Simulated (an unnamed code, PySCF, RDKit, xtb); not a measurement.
**Solving CH3S, step by step**

Only the formula CH3S is given (odd number of electrons). Aim: find the structure of lowest free energy at 298.15 K, then its properties.

The funnel: GFN2-xTB relaxations, single points with a density functional, relaxations at PBE0-D3(BJ)/def2-SVP, harmonic vibrations, and a last energy at a higher level. All values are calculated.

3 further runs of the same task are left out: 3 set aside as unsound or not needed.

## 1. Possible bonding patterns

A program enumerates the bonding patterns with one Lewis structure each (two rings at most, one unusual centre or charged pair), with their diastereomers. O–O, O–halogen and N–halogen bonds and N–N–N chains are not drawn. That gives 2 candidates.

```
label  SMILES     spin
 c256  [CH2]S  doublet
 c570    C[S]  doublet
```

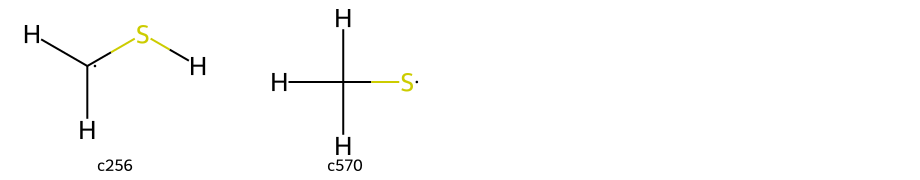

Structural formulas of the candidates.

Candidates are built by distance geometry, with a force field where one applies, in up to four conformers (letters a to d). 6 starts with atoms placed at random are added, to find patterns that the rules miss.

## 2. Search with GFN2-xTB

All 8 starts are relaxed the same way. One of them, c385 (atoms placed at random), in full:

start.xyz

```xyz
5
c385
C      1.297490    -0.200580    -0.794650
S      0.671770    -0.905590     1.432660
H      0.251850    -0.438470     0.355430
H      1.358790     0.211690     0.538950
H      1.173400    -1.117550    -0.156130
```

The run is started by

```sh
xtb start.xyz --gfn 2 --opt --uhf 1
```

Output, cut to the lines that bear on the results:

```text
* xtb version 6.7.1
[...]
          :  # basis functions                  17          :
[...]
          :  # electrons                        13          :
[...]
          :  Hamiltonian                  GFN2-xTB          :
[...]
          :  net charge                          0          :
          :  unpaired electrons                  1          :
[...]
   *** convergence criteria satisfied after 12 iterations ***
[...]
   *** GEOMETRY OPTIMIZATION CONVERGED AFTER 21 ITERATIONS ***
[...]
   *** convergence criteria satisfied after 3 iterations ***
[...]
         ::                     SUMMARY                     ::
         :::::::::::::::::::::::::::::::::::::::::::::::::::::
         :: total energy              -6.866557508745 Eh    ::
         :: gradient norm              0.000314976985 Eh/a0 ::
         :: HOMO-LUMO gap              5.575671884989 eV    ::
         ::.................................................::
         :: SCC energy                -6.927111409787 Eh    ::
         :: -> isotropic ES            0.002747180914 Eh    ::
         :: -> anisotropic ES          0.000588819350 Eh    ::
         :: -> anisotropic XC          0.003548055834 Eh    ::
         :: -> dispersion             -0.001422383235 Eh    ::
         :: repulsion energy           0.060553901042 Eh    ::
         :: add. restraining           0.000000000000 Eh    ::
         :: total charge              -0.000000000000 e     ::
         :::::::::::::::::::::::::::::::::::::::::::::::::::::
[...]
         7        1.4999           -0.3815567             -10.3827 (HOMO)
         8                         -0.1766546              -4.8070 (LUMO)
[...]
     #   Z          covCN         q      C6AA      α(0)
     1   6 C        3.746    -0.053    21.588     6.628
     2  16 S        0.972    -0.151   145.469    20.400
     3   1 H        0.925     0.068     2.109     2.271
     4   1 H        0.925     0.068     2.108     2.270
     5   1 H        0.925     0.068     2.109     2.271
[...]
     #   Z sym  total        # sym  WBO       # sym  WBO       # sym  WBO
 ---------------------------------------------------------------------------
     1   6 C    3.963 --     2 S    1.055     4 H    0.969     3 H    0.969
                             5 H    0.969
     2  16 S    1.084 --     1 C    1.055
     3   1 H    0.979 --     1 C    0.969
     4   1 H    0.979 --     1 C    0.969
     5   1 H    0.979 --     1 C    0.969
 ---------------------------------------------------------------------------
[...]
molecular dipole:
                 x           y           z       tot (Debye)
 q only:        0.066       0.255      -0.592
   full:        0.097       0.376      -0.873       2.429
molecular quadrupole (traceless):
[...]
          | TOTAL ENERGY               -6.866557508745 Eh   |
          | GRADIENT NORM               0.000314976985 Eh/α |
          | HOMO-LUMO GAP               5.575671884989 eV   |
           -------------------------------------------------
[...]
```

## 3. The minima found

8 of the 8 relaxations converged; 5 ended on a minimum already found. 3 distinct structures remain:

```csv
label,start,SMILES after,spin,energy (kcal/mol)
c570a,drawn and random,C[S],doublet,0.0
c545,random and drawn,[CH2]S,doublet,24.0
c846,random,[CH][SH2],doublet,96.2
```

GFN2-xTB has no spin polarisation, so it can't rank spin states and is rough for open shells.

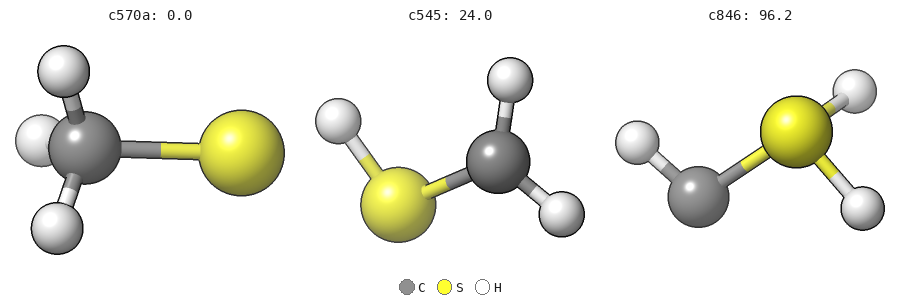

The 3 lowest minima that did not fall apart, with their GFN2-xTB energies in kcal/mol.

## 4. Second filter: single points

A choice of the minima (the low ones first, few conformers of a pattern, up to a cap) and the lowest that fell apart get a single point at r2SCAN-D4/def2-SVP on the tight-binding geometry, and one at HF/STO-3G for comparison. The first, c570a:

input.yaml

```yaml
basis:
  gaussian: {orbitals: def2-SVP}
crystal:
  periodic: [false, false, false]
  atoms:
    - {symbol: C, position_ang: [0.887889, -2.427799, 0.367803]}
    - {symbol: S, position_ang: [2.034969, -2.808370, 1.691330]}
    - {symbol: H, position_ang: [1.250725, -1.557354, -0.173092]}
    - {symbol: H, position_ang: [-0.088739, -2.219205, 0.797155]}
    - {symbol: H, position_ang: [0.825807, -3.282353, -0.301236]}
magnetization: {spin_polarized: true, initial_magnetization: 1}
hamiltonian: {xc: {name: r2SCAN}, dispersion: d4}
scf: {lower_state_search: "off"}
```

The run is started by

```sh
dft run input.yaml --threads 1 --pin off --max-ram 2610MiB --events-out events.jsonl --progress --plain --runs-dir runs
```

Output, cut to the lines that bear on the results:

```text
Warning: RAYON_NUM_THREADS=1 ignored (pool sized by the plan → 1); use --threads N
Functional definition: r2SCAN
  name "r2SCAN"
[...]
537 factors; their error is unknown
[...]
mean field -11914.37431285 eV, -437.8451801442 hartree, gradient 2.0e-6 eV, S^2 0.754582; 0 other end points of the search recorded, 0 dependent functions left out
reference -11914.37431951 eV, -437.8451803891 hartree; 13, 12 occupied and 34, 35 virtual orbitals, 537 factors
Total energy: -11914.38626258 eV, -437.8456192888 hartree
Checks for a lower state left out: stability, starts, cluster_reference, orbital_swaps, neighbouring_geometries, increment
```

It took 21 s on 1 thread of Intel Xeon at 2.50GHz (Skylake/Cascade Lake), shared host.

Relative energies in kcal/mol, each column from its lowest structure that stays in one piece:

```csv
label,SMILES,spin,GFN2-xTB,HF/STO-3G,r2SCAN-D4/def2-SVP
c570a,C[S],doublet,0.0,0.0,0.0
c545,[CH2]S,doublet,24.0,25.8,9.2
c846,[CH][SH2],doublet,96.2,151.1,86.9
```

## 5. Third filter: density-functional geometries

3 candidates are relaxed at PBE0-D3(BJ)/def2-SVP (chosen among the lowest in one piece). The first, c570a:

input.yaml: that of step 4 with these lines changed.

```diff
@@ -1,3 +1 @@
-basis:
-  gaussian: {orbitals: def2-SVP}
 crystal:
@@ -10,4 +8,6 @@
     - {symbol: H, position_ang: [0.825807, -3.282353, -0.301236]}
+basis:
+  gaussian: {orbitals: def2-SVP}
 magnetization: {spin_polarized: true, initial_magnetization: 1}
-hamiltonian: {xc: {name: r2SCAN}, dispersion: d4}
-scf: {lower_state_search: "off"}
+hamiltonian: {xc: pbe0, dispersion: d3bj}
+relax: {f_tol: 0.003}
```

The run is started by

```sh
dft run input.yaml --threads 1 --pin off --max-ram 2610MiB --events-out events.jsonl --progress --plain --runs-dir runs
```

Output, cut to the lines that bear on the results:

```text
Warning: RAYON_NUM_THREADS=1 ignored (pool sized by the plan → 1); use --threads N
[...]
Functional definition: PBE0
  name "PBE0"
[...]
499 factors; integrals over basis functions are off by at most 2.5e-4 eV
[...]
mean field -11910.69839733 eV, -437.7100927407 hartree, gradient 2.8e-10 eV, S^2 0.753359; 2 other end points of the search recorded, 0 dependent functions left out
[...]
reference -11910.69841419 eV, -437.7100933600 hartree; 13, 12 occupied and 34, 35 virtual orbitals, 499 factors
relax step   1: F+E_penalty+E_count = -11910.75217972 eV  Δ(F+E_penalty+E_count) = +0.000e0 eV  max|allowed force component| = 7.527e-1 eV/Å  Δτ_max = 0.0000 Å  (272 SCF iters, accepted)
[...]
relax step   7: F+E_penalty+E_count = -11910.78232650 eV  Δ(F+E_penalty+E_count) = -7.355e-6 eV  max|allowed force component| = 7.480e-3 eV/Å  Δτ_max = 0.0007 Å  (83 SCF iters, accepted)
[...]
relax step   8: F+E_penalty+E_count = -11910.78232895 eV  Δ(F+E_penalty+E_count) = -2.441e-6 eV  max|allowed force component| = 5.408e-4 eV/Å  Δτ_max = 0.0005 Å  (50 SCF iters, accepted)
499 factors; integrals over basis functions are off by at most 2.8e-4 eV
[...]
mean field -11910.72862563 eV, -437.7112036101 hartree, gradient 6.0e-6 eV, S^2 0.753360; 3 other end points of the search recorded, 0 dependent functions left out
[...]
reference -11910.72864257 eV, -437.7112042324 hartree; 13, 12 occupied and 34, 35 virtual orbitals, 499 factors
Total energy: -11910.78234588 eV, -437.7131777929 hartree
Atom 0 at     0.884810    -2.454101     0.390596 Å, force    -0.000518     0.000045    -0.000541 eV/Å
Atom 1 at     2.061444    -2.788936     1.694547 Å, force     0.000210    -0.000034     0.000184 eV/Å
Atom 2 at     1.260055    -1.568993    -0.153973 Å, force     0.000115    -0.000009     0.000124 eV/Å
Atom 3 at    -0.111929    -2.201839     0.782771 Å, force    -0.000079     0.000181     0.000285 eV/Å
Atom 4 at     0.816271    -3.281211    -0.331982 Å, force     0.000271    -0.000183    -0.000053 eV/Å
Dipole moment:    -0.213837     0.082412    -0.257849 e Å
```

Wall time 78 s (1 thread of Intel Xeon at 2.50GHz (Skylake/Cascade Lake), shared host).

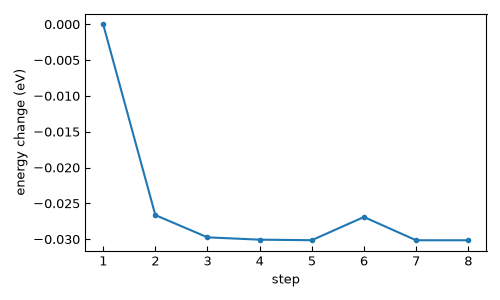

Energy along the run, all evaluated steps.

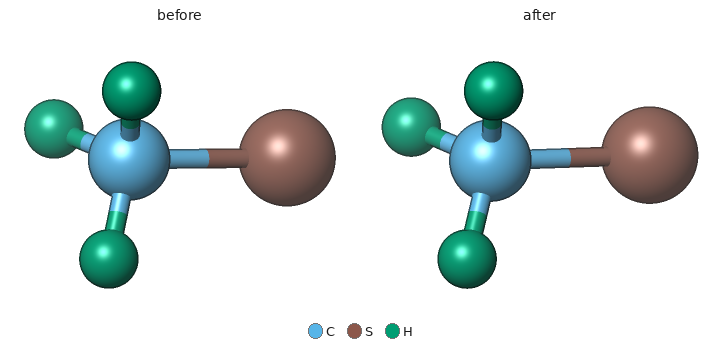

Before and after, at one scale.

After the run. Bond lengths: C1–S2 1.788 Å, C1–H3 1.105 Å, C1–H4 1.100 Å, C1–H5 1.100 Å. Angles: S2–C1–H3 106.6°, S2–C1–H4 112.3°, S2–C1–H5 112.3°, H3–C1–H4 107.4°, H3–C1–H5 107.4°, H4–C1–H5 110.5°.

## 6. The relaxed candidates

```
label     spin  r2SCAN-D4/def2-SVP (kcal/mol)  PBE0-D3(BJ)/def2-SVP, relaxed (kcal/mol)  time
c570a  doublet                            0.0                                       0.0  78 s
 c545  doublet                            9.2                                      11.2  27 s
 c846  doublet                           86.9                                      87.8  32 s
```

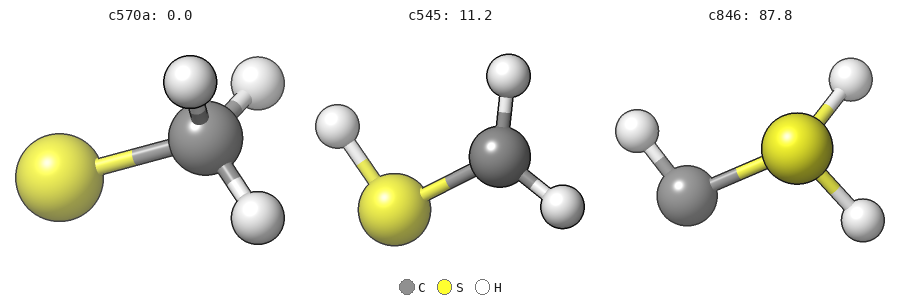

The relaxed structures, with energies at PBE0-D3(BJ)/def2-SVP in kcal/mol.

## 7. Harmonic analysis of the finalists

The lowest few in one piece go on as finalists. Harmonic vibrations at PBE0-D3(BJ)/def2-SVP test each finalist and give the zero-point energy and the thermal terms. The first, c570a:

input.yaml

```yaml
crystal:
  periodic: [false, false, false]
  atoms:
    - {symbol: C, position_ang: [0.884810, -2.454101, 0.390596]}
    - {symbol: S, position_ang: [2.061444, -2.788936, 1.694547]}
    - {symbol: H, position_ang: [1.260055, -1.568993, -0.153973]}
    - {symbol: H, position_ang: [-0.111929, -2.201839, 0.782771]}
    - {symbol: H, position_ang: [0.816271, -3.281211, -0.331982]}
basis:
  gaussian: {orbitals: def2-SVP}
scf: {lower_state_search: "off"}
total_charge: 0
magnetization: {spin_polarized: true, initial_magnetization: 1}
phonons: {}
hamiltonian: {xc: pbe0, dispersion: d3bj}
```

The run is started by

```sh
dft run input.yaml --threads 1 --pin off --max-ram 2610MiB --events-out events.jsonl --progress --plain --runs-dir runs
```

Output, cut to the lines that bear on the results:

```text
Warning: RAYON_NUM_THREADS=1 ignored (pool sized by the plan → 1); use --threads N
[... 2 set-up lines as earlier in the session ...]
[...]
499 factors; integrals over basis functions are off by at most 2.8e-4 eV
[...]
mean field -11910.72862576 eV, -437.7112036148 hartree, gradient 5.8e-6 eV, S^2 0.753360; 0 other end points of the search recorded, 0 dependent functions left out
[...]
reference -11910.72864266 eV, -437.7112042359 hartree; 13, 12 occupied and 34, 35 virtual orbitals, 499 factors
[...]
499 factors; integrals over basis functions are off by at most 2.8e-4 eV
[...]
mean field -11910.72848552 eV, -437.7111984610 hartree, gradient 2.1e-6 eV, S^2 0.753359; 0 other end points of the search recorded, 0 dependent functions left out
[...]
reference -11910.72850242 eV, -437.7111990821 hartree; 13, 12 occupied and 34, 35 virtual orbitals, 499 factors
[...]
reference -11910.72859404 eV, -437.7112024491 hartree; 13, 12 occupied and 34, 35 virtual orbitals, 499 factors
Total energy: -11910.78234597 eV, -437.7131777963 hartree
Atom 0 at     0.884810    -2.454101     0.390596 Å, force    -0.000537     0.000059    -0.000526 eV/Å
Atom 1 at     2.061444    -2.788936     1.694547 Å, force     0.000209    -0.000034     0.000184 eV/Å
Atom 2 at     1.260055    -1.568993    -0.153973 Å, force     0.000117    -0.000008     0.000124 eV/Å
Atom 3 at    -0.111929    -2.201839     0.782771 Å, force    -0.000059     0.000177     0.000279 eV/Å
Atom 4 at     0.816271    -3.281211    -0.331982 Å, force     0.000271    -0.000194    -0.000061 eV/Å
Dipole moment:    -0.213837     0.082412    -0.257849 e Å
Vibrations: 582.57 747.43 857.46 1310.56 1352.74 1446.41 3034.32 3131.29 3155.75 cm⁻¹, zero-point energy 0.968225 eV
Checks for a lower state left out: stability, starts, cluster_reference, orbital_swaps, neighbouring_geometries, increment
```

Wall time 73 s (1 thread of Intel Xeon at 2.50GHz (Skylake/Cascade Lake), shared host).

## 8. Zero-point energy and free-energy terms

At 298.15 K and 1 atm, ideal gas, rigid rotor and harmonic oscillator:

```csv
label,SMILES,spin,point group,lowest mode (cm⁻¹),zero-point (kcal/mol),G − E (kcal/mol)
c570a,C[S],doublet,Cs,583,22.3,7.1
c545,[CH2]S,doublet,C1,150,19.8,3.7
c846,[CH][SH2],doublet,C1,476,18.2,2.5
```

Chiral structures get −RT ln 2 for their mirror image.

## 9. Last filter: a higher level

Each finalist gets a single point at CCSD(T)/def2-TZVPP.

c570a, CCSD(T)/def2-TZVPP:

input.yaml: that of step 7 with these lines changed.

```diff
@@ -9,7 +9,11 @@
 basis:
-  gaussian: {orbitals: def2-SVP}
-scf: {lower_state_search: "off"}
-total_charge: 0
-magnetization: {spin_polarized: true, initial_magnetization: 1}
-phonons: {}
-hamiltonian: {xc: pbe0, dispersion: d3bj}
+  gaussian:
+    orbitals: def2-TZVPP
+magnetization:
+  spin_polarized: true
+  initial_magnetization: 1
+correlation:
+  method: ccsd_t
+  frozen_orbitals: {C: 1, S: 5, H: 0}
+scf:
+  omitted_lower_state_checks: [cluster_reference]
```

The run is started by

```sh
dft run input.yaml --threads 1 --pin off --max-ram 2610MiB --events-out events.jsonl --progress --plain --runs-dir runs
```

Output, cut to the lines that bear on the results:

```text
Warning: RAYON_NUM_THREADS=1 ignored (pool sized by the plan → 1); use --threads N
Functional definition: HF
  name "HF"
[...]
653 factors; integrals over basis functions are off by at most 9.4e-4 eV
[...]
mean field -11895.36186329 eV, -437.1464855102 hartree, gradient 2.5e-8 eV, S^2 0.764510; 6 other end points of the search recorded, 0 dependent functions left out
6 core orbitals not correlated: weight in the atoms' cores, before any rotation towards them, 1.000 or more for the frozen orbitals, at most 0.000 for the correlated occupied ones
reference -11895.36186329 eV, -437.1464855102 hartree; 7, 6 occupied and 102, 103 virtual orbitals, 653 factors
second order -8.85370665 eV of doubles, -0.00000000 eV of singles
cycle   1  -9.49095201 eV  change   -6.4e-1 eV  update   6.5e-2
[...]
cycle   9  -9.80212129 eV  change    1.0e-5 eV  update   1.4e-5
perturbative correction -0.38478969 eV, -0.0141407601 hartree
Total energy: -11905.54877427 eV, -437.5208475837 hartree
Checks for a lower state left out: cluster_reference
```

Wall time 50 s (1 thread of Intel Xeon at 2.50GHz (Skylake/Cascade Lake), shared host); peak memory 0.89 GiB.

## 10. c545 at CCSD(T)/def2-TZVPP

input.yaml

```yaml
crystal:
  periodic: [false, false, false]
  atoms:
    - {symbol: C, position_ang: [0.164832, -1.163280, 0.205452]}
    - {symbol: S, position_ang: [-0.505965, -1.090844, -1.378520]}
    - {symbol: H, position_ang: [1.102119, -0.667741, 0.456012]}
    - {symbol: H, position_ang: [0.307941, -0.139888, -1.884180]}
    - {symbol: H, position_ang: [-0.300228, -1.864684, 0.898367]}
basis:
  gaussian:
    orbitals: def2-TZVPP
magnetization:
  spin_polarized: true
  initial_magnetization: 1
correlation:
  method: ccsd_t
  frozen_orbitals: {C: 1, S: 5, H: 0}
scf:
  omitted_lower_state_checks: [cluster_reference]
```

The run is started by

```sh
dft run input.yaml --threads 1 --pin off --max-ram 2610MiB --events-out events.jsonl --progress --plain --runs-dir runs
```

Output, cut to the lines that bear on the results:

```text
Warning: RAYON_NUM_THREADS=1 ignored (pool sized by the plan → 1); use --threads N
[... 2 set-up lines as earlier in the session ...]
[...]
656 factors; integrals over basis functions are off by at most 7.2e-4 eV
[...]
mean field -11894.77596750 eV, -437.1249542369 hartree, gradient 7.4e-6 eV, S^2 0.770925; 0 other end points of the search recorded, 0 dependent functions left out
6 core orbitals not correlated: weight in the atoms' cores, before any rotation towards them, 1.000 or more for the frozen orbitals, at most 0.000 for the correlated occupied ones
reference -11894.77596750 eV, -437.1249542369 hartree; 7, 6 occupied and 102, 103 virtual orbitals, 656 factors
second order -8.93527442 eV of doubles, -0.00000000 eV of singles
cycle   1  -9.54994871 eV  change   -6.1e-1 eV  update   7.1e-2
[...]
cycle  10  -9.88547893 eV  change   -2.2e-6 eV  update   1.2e-5
perturbative correction -0.40996691 eV, -0.0150660061 hartree
Total energy: -11905.07141334 eV, -437.5033048931 hartree
Checks for a lower state left out: cluster_reference
```

It took 35 s on 1 thread of Intel Xeon at 2.50GHz (Skylake/Cascade Lake), shared host; peak memory 0.9 GiB.

## 11. Free energies and the winner

Energies in kcal/mol from c570a; G adds the thermal terms to the CCSD(T)/def2-TZVPP energy. The columns left of the relaxed level are at the tight-binding geometries.

```
label     SMILES     spin  GFN2-xTB  HF/STO-3G  r2SCAN-D4/def2-SVP  PBE0-D3(BJ)/def2-SVP  HF/def2-TZVPP  MP2/def2-TZVPP  CCSD(T)/def2-TZVPP     G  share at equilibrium     T1
c570a       C[S]  doublet       0.0        0.0                 0.0                   0.0            0.0             0.0                 0.0   0.0               100.0 %  0.012
 c545     [CH2]S  doublet      24.0       25.8                 9.2                  11.2           13.5            11.6                11.0   7.6               < 0.1 %  0.020
 c846  [CH][SH2]  doublet      96.2      151.1                86.9                  87.8           90.6            84.7                82.9  78.3               < 0.1 %  0.021
```

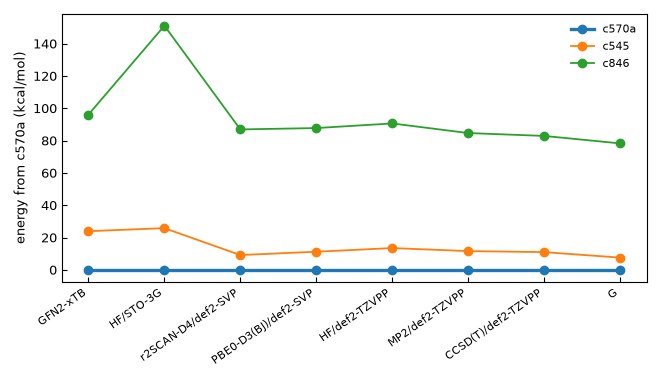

The finalists at each level, measured from c570a.

Lowest found: c570a, `C[S]`, a doublet of point group Cs. Bond lengths: C1–S2 1.788 Å, C1–H3 1.105 Å, C1–H4 1.100 Å, C1–H5 1.100 Å. Angles: S2–C1–H3 106.6°, S2–C1–H4 112.3°, S2–C1–H5 112.3°, H3–C1–H4 107.4°, H3–C1–H5 107.4°, H4–C1–H5 110.5°.

```xyz
5

C     0.8848   -2.4541    0.3906
S     2.0614   -2.7889    1.6945
H     1.2601   -1.5690   -0.1540
H    -0.1119   -2.2018    0.7828
H     0.8163   -3.2812   -0.3320
```

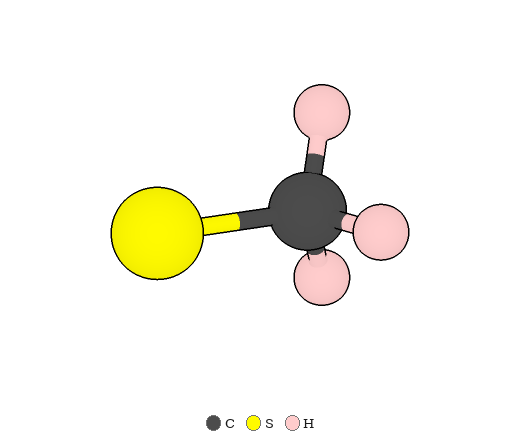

The lowest structure found, seen from a chosen angle (carbon dark grey, sulfur yellow, hydrogen pink).

## 12. Density, orbitals and dipole (PBE0/def2-TZVPD)

input.yaml

```yaml
crystal:
  periodic: [false, false, false]
  atoms:
    - {symbol: C, position_ang: [0.884810, -2.454101, 0.390596]}
    - {symbol: S, position_ang: [2.061444, -2.788936, 1.694547]}
    - {symbol: H, position_ang: [1.260055, -1.568993, -0.153973]}
    - {symbol: H, position_ang: [-0.111929, -2.201839, 0.782771]}
    - {symbol: H, position_ang: [0.816271, -3.281211, -0.331982]}
basis:
  gaussian:
    orbitals: def2-TZVPD
magnetization:
  spin_polarized: true
  initial_magnetization: 1
hamiltonian:
  xc: pbe0
output:
  forces: true
  orbitals: {seedname: orbitals}
```

The run is started by

```sh
dft run input.yaml --threads 1 --pin off --max-ram 2610MiB --events-out events.jsonl --progress --plain --runs-dir runs
```

Output, cut to the lines that bear on the results:

```text
Warning: RAYON_NUM_THREADS=1 ignored (pool sized by the plan → 1); use --threads N
[... 2 set-up lines as earlier in the session ...]
[...]
642 factors; their error is unknown
[...]
mean field -11915.72047710 eV, -437.8946507680 hartree, gradient 9.7e-8 eV, S^2 0.755483; 2 other end points of the search recorded, 0 dependent functions left out
[...]
reference -11915.72051456 eV, -437.8946521446 hartree; 13, 12 occupied and 97, 98 virtual orbitals, 642 factors
Total energy: -11915.72051456 eV, -437.8946521446 hartree
Atom 0 at     0.884810    -2.454101     0.390596 Å, force    -0.161456     0.041078    -0.174232 eV/Å
Atom 1 at     2.061444    -2.788936     1.694547 Å, force    -0.129369     0.032132    -0.138857 eV/Å
Atom 2 at     1.260055    -1.568993    -0.153973 Å, force    -0.066323    -0.214618     0.152602 eV/Å
Atom 3 at    -0.111929    -2.201839     0.782771 Å, force     0.304031    -0.075192    -0.070456 eV/Å
Atom 4 at     0.816271    -3.281211    -0.331982 Å, force     0.053119     0.216599     0.230943 eV/Å
Dipole moment:    -0.225883     0.079620    -0.265177 e Å
```

Run time: 27 s. Hardware: 1 thread of Intel Xeon at 2.50GHz (Skylake/Cascade Lake), shared host.

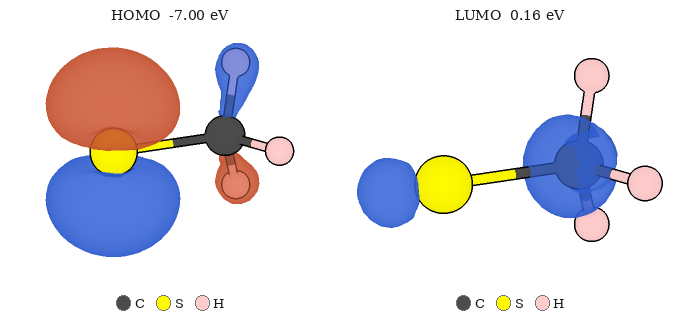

Frontier orbitals of this run (spin up), surfaces at ±0.2 Å^-3/2.

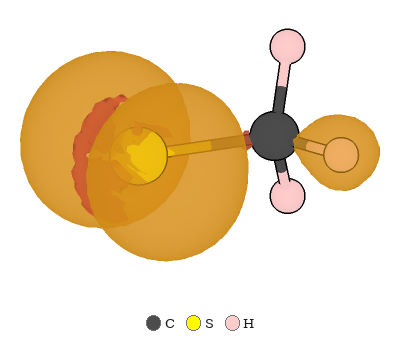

Spin density, surfaces at ±0.03 e/Å³.

[end of part 1 of 2]
